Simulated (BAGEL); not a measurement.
# A workflow on AsH3 (arsine)

Wanted: a series of 15 runs (PBE0/6-31G*, RI-MP2/6-31G*) of AsH3. 

The calculation is run with BAGEL 1.2.2.

1 further run of the same task is left out (set aside as unsound or not needed).

**What is known from experiment.**

The values below, all compiled in reference works, refer to gaseous AsH₃ unless AsD₃ is named. The equilibrium As–H distance from microwave and infrared spectroscopy is 1.511 Å, with an equilibrium H–As–H angle of 92.1° [7]; this geometry is the direct counterpart of an optimised structure. Other compiled distances are 152 pm [6] and 1.5192 ± 0.002 Å, the latter being the lower end of a reported range [5]. Other values for the angle are 91.8° [8] and 91.6° [9]. A rotational constant of 3.723 cm⁻¹ is also listed [15], but it is an old value and lies below the usual B₀, near 3.75 cm⁻¹. The dipole moment is given as 0.22 D [13], which agrees with the usual value, and as 0.20 D [14], which is slightly low. The ⁷⁵As quadrupole coupling constant e²Qq is −160.1 ± 0.4 MHz in AsH₃ and −165.9 ± 0.4 MHz in AsD₃ [13]. Both are old values, and later work on AsH₃ gives a magnitude larger by roughly 2 to 3 MHz, well outside the quoted uncertainty.

The fundamentals of AsH₃ are listed as ν₁ = 2116, ν₂ = 905, ν₃ = 2123 and ν₄ = 1003 cm⁻¹ [13]. A second set, from infrared and Raman spectra of the gas, has ν₁ = 2122, ν₂ = 906 and ν₄ = 1005 cm⁻¹ [12]. For ν₁ the lower value is the closer to modern work, while both values of ν₄ are a few cm⁻¹ too high. For AsD₃ the fundamentals are ν₁ = 1523, ν₂ = 660, ν₃ = 1529 and ν₄ = 714 cm⁻¹ [13]. Anharmonicity matters most for the stretches: harmonic frequencies should lie above the observed ones by roughly 90 cm⁻¹ in AsH₃ and by about half as much in AsD₃. Ultraviolet photoelectron spectroscopy gives two sets of energies for ionisation from the 2a₁ orbital, which leaves the ion in its ²A₁ state. The adiabatic values are 9.89 ± 0.01 and 10.06 ± 0.03 eV, and the vertical ones 10.51 ± 0.01 and 10.58 ± 0.02 eV [11]. The adiabatic pair thus differs by 0.17 eV, far more than the stated uncertainties. For the ²E ion state the adiabatic and vertical energies are 11.9 ± 0.1 and 12.9 ± 0.1 eV [11]. The ultraviolet absorption of the neutral molecule has a maximum at 183 nm [10]. The enthalpy of formation from the elements at 298 K is 15.88 kcal/mol [1], also given as 15.9 kcal/mol [2]; at 0 K it is 17.70 kcal/mol [3]. The standard molar entropy at 298.15 K is 222.78 J/(mol K) [4]. The dissociation energy of the H₂As–H bond is listed as 319.2 kJ/mol [10], which is best read as a bond enthalpy near room temperature. A static well depth would be higher by roughly 20 kJ/mol, mainly because zero-point energy is lost when the bond breaks.

Sources

[1] a printed reference work, on standard thermochemical properties of inorganic compounds
[2] a printed reference work, on standard thermodynamic properties of elements and inorganic compounds
[3] a printed reference work, on standard thermochemical data for arsenic and barium compounds
[4] a printed reference work, on thermodynamic functions of common elements and compounds
[5] a printed reference work, on bonding and structure of organoarsenic and organoantimony compounds
[6] a printed reference work, on bonding and hybridisation in main-group hydrides
[7] a printed reference work, on gas-phase structures of small inorganic molecules
[8] a printed reference work, on bond lengths and angles of gas-phase molecules
[9] a printed reference work, on XH stretching frequencies of simple hydrides
[10] a printed reference work, on structure and properties of AH3 type molecules
[11] a printed reference work, on ultraviolet photoelectron ionization energies of small molecules
[12] a printed reference work, on spectroscopy and analysis of organoarsenic and related compounds
[13] a printed reference work, on properties of arsenic, antimony and bismuth trihydrides
[14] a printed reference work, on dipole moments and liquid properties of inorganic substances
[15] a printed reference work, on rotational constants and geometries of four-atomic molecules

This is context; the session makes no direct comparison.

### 1 The system as given

AsH3: 4 atoms, total charge 0, spin state singlet. As SMILES, `[AsH3]`. One bond was lengthened or shortened from a relaxed shape.

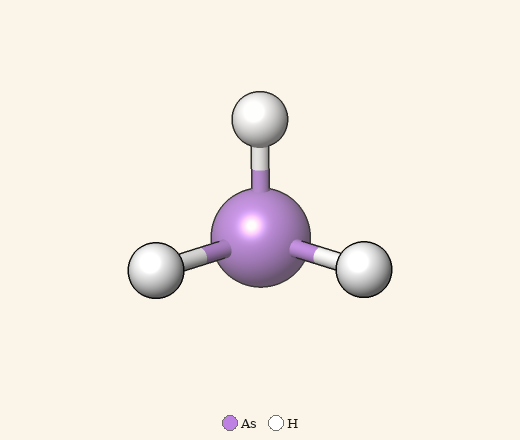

The structure, seen from a chosen angle (arsenic purple, hydrogen white).

### 2 The energy at PBE0/6-31G(d) (density fitting with svp-jkfit, spherical functions) (run 1)

job.json

```json
{ "bagel": [

{
  "title": "molecule",
  "basis": "6-31gs.json",
  "df_basis": "svp-jkfit",
  "geometry": [
    { "atom": "As", "xyz": [ -0.24742751,  0.96188572, -0.25541349 ] },
    { "atom": "H", "xyz": [  0.66121517,  1.19109438,  2.00197586 ] },
    { "atom": "H", "xyz": [ -1.85785211, -1.29274652,  0.51389401 ] },
    { "atom": "H", "xyz": [  1.92519061, -0.73905677, -1.06516114 ] }
  ]
},
{
  "title": "ks",
  "xc_func": "pbe0"
},
{
  "title": "print",
  "file": "orbitals.molden",
  "orbitals": true
}

]}
```

The basis set 6-31G* is read from a file made from the Basis Set Exchange's data (not shown).

Command:

```bash
$ BAGEL_NUM_THREADS=1 BAGEL job.json > job.out
```

What it wrote:

```text
* using 1 threads per process

  ===============================================================
  ===============================================================

  *** Geometry ***

  { "atom" : "As", "xyz" : [     -0.247428,      0.961886,     -0.255413 ] },
  { "atom" : "H", "xyz" : [      0.661215,      1.191094,      2.001976 ] },
  { "atom" : "H", "xyz" : [     -1.857852,     -1.292747,      0.513894 ] },
  { "atom" : "H", "xyz" : [      1.925191,     -0.739057,     -1.065161 ] },

  Number of auxiliary basis functions:      320

  Since a DF basis is specified, we compute 2- and 3-index integrals:
    o Being stored without compression. Storage requirement is 0.004 GB

  Number of basis functions:       38
  Number of electrons      :       36

    * METHOD: MOLECULE                             0.06

  *** Kohn-Sham DFT ***

    * Removing 4728 points whose weight is below 1.00e-10
    * Grid points: 54896

  === Nuclear Repulsion ===
    37.2163124771

       - DIIS with orbital gradients will be used.

  === KS iteration (pbe0 / 6-31gs.json) ===
      0      -2187.42508060          0.23970274           0.08
      1      -2119.74936876          0.76877712           0.07
      2      -2194.01978368          0.28639054           0.07
      3      -2229.25904457          0.43855985           0.07
      4      -2235.36750000          0.18417204           0.07
      5      -2237.04079854          0.01280183           0.07
      6      -2237.05906456          0.00482040           0.07
      7      -2237.06323847          0.00037476           0.07
      8      -2237.06325988          0.00010737           0.07
      9      -2237.06326149          0.00000544           0.07
     10      -2237.06326150          0.00000210           0.07
     11      -2237.06326150          0.00000092           0.07
     12      -2237.06326150          0.00000008           0.07
     13      -2237.06326150          0.00000002           0.07
     14      -2237.06326150          0.00000001           0.07
    * SCF iteration converged.

    * Permanent dipole moment:
           (   -0.139061,     0.176014,    -0.271513) a.u.

    * METHOD: KS                                   1.12

    * METHOD: PRINT                                0.00

  ===============================================================
```

It took 1.3 s on 1 thread of INTEL XEON PLATINUM 8581C at 2.30GHz (Emerald Rapids), shared host; peak memory 0.15 GiB.

### 3 Bond 2-1 at 1.522 A: the energy at RI-MP2/6-31G(d) (density fitting with svp-jkfit, spherical functions) (run 2)

job.json

```json
{ "bagel" : [

{
  "title" : "molecule",
  "basis" : "6-31gs.json",
  "df_basis" : "svp-jkfit",
  "angstrom" : "false",
  "geometry" : [
    { "atom" : "As", "xyz" : [ -0.40781235,  0.92142857, -0.65386981 ] },
    { "atom" : "H", "xyz" : [  0.66121517,  1.19109438,  2.00197586 ] },
    { "atom" : "H", "xyz" : [ -2.01823695, -1.33320367,  0.11543770 ] },
    { "atom" : "H", "xyz" : [  1.76480578, -0.77951392, -1.46361745 ] }
  ]
},
{ "title" : "hf" },
{ "title" : "mp2", "ncore" : 9 }

]}
```

The basis set 6-31G* is read from a file made from the Basis Set Exchange's data (not shown).

Command:

```bash
$ BAGEL_NUM_THREADS=1 BAGEL job.json > job.out
```

What it wrote:

```text
* using 1 threads per process

  ===============================================================
  ===============================================================

  *** Geometry ***

  { "atom" : "As", "xyz" : [     -0.407812,      0.921429,     -0.653870 ] },
  { "atom" : "H", "xyz" : [      0.661215,      1.191094,      2.001976 ] },
  { "atom" : "H", "xyz" : [     -2.018237,     -1.333204,      0.115438 ] },
  { "atom" : "H", "xyz" : [      1.764806,     -0.779514,     -1.463617 ] },

  Number of auxiliary basis functions:      320

  Since a DF basis is specified, we compute 2- and 3-index integrals:
    o Being stored without compression. Storage requirement is 0.004 GB

  Number of basis functions:       38
  Number of electrons      :       36

    * METHOD: MOLECULE                             0.06

  *** RHF ***

  === Nuclear Repulsion ===
    35.1530704351

      * DIIS with orbital gradients will be used.

  === RHF iteration (6-31gs.json) ===
      0      -2235.60667001          0.01067865           0.01
      1      -2235.62451634          0.00422455           0.01
      2      -2235.62650292          0.00153097           0.01
      3      -2235.62690194          0.00020452           0.01
      4      -2235.62691958          0.00004262           0.01
      5      -2235.62692051          0.00000535           0.01
      6      -2235.62692053          0.00000119           0.01
      7      -2235.62692054          0.00000013           0.01
      8      -2235.62692054          0.00000003           0.01
      9      -2235.62692054          0.00000001           0.01
    * SCF iteration converged.

    * Permanent dipole moment:
           (   -0.065012,     0.146975,    -0.104275) a.u.

    * METHOD: HF                                   0.16

  *** RHF ***

  === Nuclear Repulsion ===
    35.1530704351

      * DIIS with orbital gradients will be used.

  === RHF iteration (6-31gs.json) ===
      0      -2235.62692054          0.00000000           0.01
    * SCF iteration converged.

    * Permanent dipole moment:
           (   -0.065012,     0.146975,    -0.104275) a.u.

  === DF-MP2 calculation ===

    * freezing 9 orbitals
    * 3-index integral transformation done
    * assembly done

      MP2 correlation energy:   -0.2545692259      0.00

      MP2 total energy:       -2235.8814897611

    * METHOD: MP2                                  0.02

  ===============================================================
```

Run time: 0.38 s. Hardware: 1 thread of INTEL XEON PLATINUM 8581C at 2.30GHz (Emerald Rapids), shared host; peak memory 0.15 GiB.

Runs 3 to 11 aren't shown in full; the table further down has their settings and results.

### 4 Bond 2-1 at 3.500 A: a single-point energy at RI-MP2/6-31G(d) (density fitting with svp-jkfit, spherical functions) (run 12)

job.json

```json
{ "bagel" : [

{
  "title" : "molecule",
  "basis" : "6-31gs.json",
  "df_basis" : "svp-jkfit",
  "geometry" : [
    { "atom" : "As", "xyz" : [    -1.79754150,     0.57086359,    -4.10645046 ] },
    { "atom" : "H", "xyz" : [     0.66121517,     1.19109438,     2.00197586 ] },
    { "atom" : "H", "xyz" : [    -3.40796611,    -1.68376865,    -3.33714295 ] },
    { "atom" : "H", "xyz" : [     0.37507662,    -1.13007890,    -4.91619810 ] }
  ]
},

{ "title" : "hf" },

{ "title" : "mp2", "ncore" : 9 }

]}
```

The basis set 6-31G* is read from a file made from the Basis Set Exchange's data (not shown).

Command:

```bash
$ BAGEL_NUM_THREADS=1 BAGEL job.json > job.out
```

What it wrote:

```text
* using 1 threads per process

  ===============================================================
  ===============================================================

  *** Geometry ***

  { "atom" : "As", "xyz" : [     -1.797541,      0.570864,     -4.106450 ] },
  { "atom" : "H", "xyz" : [      0.661215,      1.191094,      2.001976 ] },
  { "atom" : "H", "xyz" : [     -3.407966,     -1.683769,     -3.337143 ] },
  { "atom" : "H", "xyz" : [      0.375077,     -1.130079,     -4.916198 ] },

  Number of auxiliary basis functions:      320

  Since a DF basis is specified, we compute 2- and 3-index integrals:
    o Being stored without compression. Storage requirement is 0.004 GB

  Number of basis functions:       38
  Number of electrons      :       36

    * METHOD: MOLECULE                             0.06

  *** RHF ***

  === Nuclear Repulsion ===
    28.4570938551

      * DIIS with orbital gradients will be used.

  === RHF iteration (6-31gs.json) ===
      0      -2235.35391929          0.01475897           0.01
      1      -2235.37970881          0.01328879           0.01
      2      -2235.42165854          0.00170503           0.01
      3      -2235.42282942          0.00058721           0.01
      4      -2235.42295236          0.00015097           0.01
      5      -2235.42297083          0.00006495           0.01
      6      -2235.42297400          0.00001962           0.01
      7      -2235.42297422          0.00000819           0.01
      8      -2235.42297425          0.00000158           0.01
      9      -2235.42297425          0.00000024           0.01
     10      -2235.42297425          0.00000006           0.01
     11      -2235.42297425          0.00000002           0.01
     12      -2235.42297425          0.00000001           0.01
    * SCF iteration converged.

    * Permanent dipole moment:
           (    0.386369,     0.379157,     1.058598) a.u.

    * METHOD: HF                                   0.18

  *** RHF ***

  === Nuclear Repulsion ===
    28.4570938551

      * DIIS with orbital gradients will be used.

  === RHF iteration (6-31gs.json) ===
      0      -2235.42297425          0.00000001           0.01
    * SCF iteration converged.

    * Permanent dipole moment:
           (    0.386369,     0.379157,     1.058596) a.u.

  === DF-MP2 calculation ===

    * freezing 9 orbitals
    * 3-index integral transformation done
    * assembly done

      MP2 correlation energy:   -0.2977802255      0.00

      MP2 total energy:       -2235.7207544777

    * METHOD: MP2                                  0.02

  ===============================================================
```

Run time: 0.4 s. Hardware: 1 thread of INTEL XEON PLATINUM 8581C at 2.30GHz (Emerald Rapids), shared host; peak memory 0.15 GiB.

Runs 13 to 14 aren't shown in full; the table further down has their settings and results.

### 5 Bond 2-1 at 4.261 A: the energy at PBE0/6-31G(d) (density fitting with svp-jkfit, spherical functions) (run 15)

dft.json

```json
{ "bagel" : [

{
  "title" : "molecule",
  "basis" : "6-31gs.json",
  "df_basis" : "svp-jkfit",
  "angstrom" : false,
  "geometry" : [
    { "atom" : "As", "xyz" : [    -2.33202030,     0.43603919,    -5.43428542 ] },
    { "atom" : "H", "xyz" : [     0.66121517,     1.19109438,     2.00197586 ] },
    { "atom" : "H", "xyz" : [    -3.94244491,    -1.81859305,    -4.66497791 ] },
    { "atom" : "H", "xyz" : [    -0.15940218,    -1.26490330,    -6.24403306 ] }
  ]
},

{ "title" : "ks", "xc_func" : "pbe0" },

{ "title" : "print", "file" : "orbitals.molden", "orbitals" : true }

]}
```

The basis set 6-31G* is read from a file made from the Basis Set Exchange's data (not shown).

Command:

```bash
$ BAGEL_NUM_THREADS=1 BAGEL dft.json > dft.out
```

What it wrote:

```text
* using 1 threads per process

  ===============================================================
  ===============================================================

  *** Geometry ***

  { "atom" : "As", "xyz" : [     -2.332020,      0.436039,     -5.434285 ] },
  { "atom" : "H", "xyz" : [      0.661215,      1.191094,      2.001976 ] },
  { "atom" : "H", "xyz" : [     -3.942445,     -1.818593,     -4.664978 ] },
  { "atom" : "H", "xyz" : [     -0.159402,     -1.264903,     -6.244033 ] },

  Number of auxiliary basis functions:      320

  Since a DF basis is specified, we compute 2- and 3-index integrals:
    o Being stored without compression. Storage requirement is 0.004 GB

  Number of basis functions:       38
  Number of electrons      :       36

    * METHOD: MOLECULE                             0.06

  *** Kohn-Sham DFT ***

    * Removing 3374 points whose weight is below 1.00e-10
    * Grid points: 56250

  === Nuclear Repulsion ===
    27.5236848956

       - DIIS with orbital gradients will be used.

  === KS iteration (pbe0 / 6-31gs.json) ===
      0      -2187.02304489          0.23533276           0.09
      1      -2113.77963902          0.79635959           0.08
      2      -2193.12205825          0.27663134           0.08
      3      -2204.32622575          0.68849441           0.07
      4      -2232.88430178          0.28724760           0.07
      5      -2235.35341816          0.16689056           0.07
      6      -2236.77845324          0.02330451           0.07
      7      -2236.53344867          0.01834782           0.07
      8      -2236.62637534          0.01700143           0.07
      9      -2236.84299750          0.01363982           0.07
     10      -2236.81197068          0.01597381           0.07
     11      -2236.74455533          0.01712550           0.07
     12      -2236.79251724          0.01646463           0.08
     13      -2236.89199784          0.00453358           0.08
     14      -2236.89522029          0.00258042           0.08
     15      -2236.89638539          0.00129124           0.07
     16      -2236.89621316          0.00153638           0.07
     17      -2236.89676666          0.00018768           0.07
     18      -2236.89677483          0.00002425           0.07
     19      -2236.89677497          0.00000256           0.07
     20      -2236.89677497          0.00000097           0.07
     21      -2236.89677497          0.00000002           0.07
     22      -2236.89677497          0.00000001           0.07
    * SCF iteration converged.

    * Permanent dipole moment:
           (    0.232327,     0.344631,     0.677384) a.u.

    * METHOD: KS                                   1.79

    * METHOD: PRINT                                0.00

  ===============================================================
```

It took 2 s on 1 thread of INTEL XEON PLATINUM 8581C at 2.30GHz (Emerald Rapids), shared host; peak memory 0.15 GiB.

### 6 The series

| run | level | frozen core orbitals | partner | energy (Eh) | dipole moment (D) | HOMO energy (eV) | LUMO energy (eV) | wall time |
| --- | --- | --- | --- | --- | --- | --- | --- | --- |
| 1 | PBE0/6-31G* (density fitting with svp-jkfit, spherical functions) | – | bond 2-1 at 1.293 A | -2237.063261 | 0.90 | -7.68 | 0.93 | 1.3 s |
| 2 | RI-MP2/6-31G* (density fitting with svp-jkfit, spherical functions) | 9 | bond 2-1 at 1.522 A | -2235.881490 | – | – | – | 0.38 s |
| 3 | PBE0/6-31G* (density fitting with svp-jkfit, spherical functions) | – | bond 2-1 at 1.522 A | -2237.089730 | 0.66 | -7.75 | 0.91 | 1.4 s |
| 4 | RI-MP2/6-31G* (density fitting with svp-jkfit, spherical functions) | 9 | bond 2-1 at 1.750 A | -2235.868374 | – | – | – | 0.38 s |
| 5 | PBE0/6-31G* (density fitting with svp-jkfit, spherical functions) | – | bond 2-1 at 1.750 A | -2237.077460 | 0.58 | -7.83 | -0.03 | 1.5 s |
| 6 | RI-MP2/6-31G* (density fitting with svp-jkfit, spherical functions) | 9 | bond 2-1 at 2.054 A | -2235.833342 | – | – | – | 0.4 s |
| 7 | PBE0/6-31G* (density fitting with svp-jkfit, spherical functions) | – | bond 2-1 at 2.054 A | -2237.043530 | 0.82 | -7.82 | -1.40 | 1.5 s |
| 8 | RI-MP2/6-31G* (density fitting with svp-jkfit, spherical functions) | 9 | bond 2-1 at 2.435 A | -2235.789488 | – | – | – | 0.38 s |
| 9 | PBE0/6-31G* (density fitting with svp-jkfit, spherical functions) | – | bond 2-1 at 2.435 A | -2237.000013 | 1.21 | -7.49 | -2.68 | 1.5 s |
| 10 | RI-MP2/6-31G* (density fitting with svp-jkfit, spherical functions) | 9 | bond 2-1 at 2.891 A | -2235.749589 | – | – | – | 0.42 s |
| 11 | PBE0/6-31G* (density fitting with svp-jkfit, spherical functions) | – | bond 2-1 at 2.891 A | -2236.958389 | 1.57 | -6.95 | -3.66 | 1.8 s |
| 12 | RI-MP2/6-31G* (density fitting with svp-jkfit, spherical functions) | 9 | bond 2-1 at 3.500 A | -2235.720754 | – | – | – | 0.4 s |
| 13 | PBE0/6-31G* (density fitting with svp-jkfit, spherical functions) | – | bond 2-1 at 3.500 A | -2236.921711 | 1.86 | -6.46 | -4.41 | 1.8 s |
| 14 | RI-MP2/6-31G* (density fitting with svp-jkfit, spherical functions) | 9 | bond 2-1 at 4.261 A | -2235.718178 | – | – | – | 0.42 s |
| 15 | PBE0/6-31G* (density fitting with svp-jkfit, spherical functions) | – | bond 2-1 at 4.261 A | -2236.896775 | 2.02 | -6.10 | -4.84 | 2 s |

### 7 Outcome

| quantity | value |
| --- | --- |
| bond 2-1 at 4.261 A, run 15: total energy | -2236.89677 Eh |
| bond 2-1 at 4.261 A, run 15: dipole moment | 2.02 D |
| bond 2-1 at 4.261 A, run 15: HOMO energy | -6.10 eV |
| bond 2-1 at 4.261 A, run 15: LUMO energy | -4.84 eV |
| bond 2-1 at 4.261 A, run 15: HOMO–LUMO gap | 1.26 eV |

**Reading.** In runs 10, 11, 12, 13, 14, 15 a closed-shell determinant meets a far-stretched bond, which it describes badly. All runs together took 16 s, the longest 2 s.
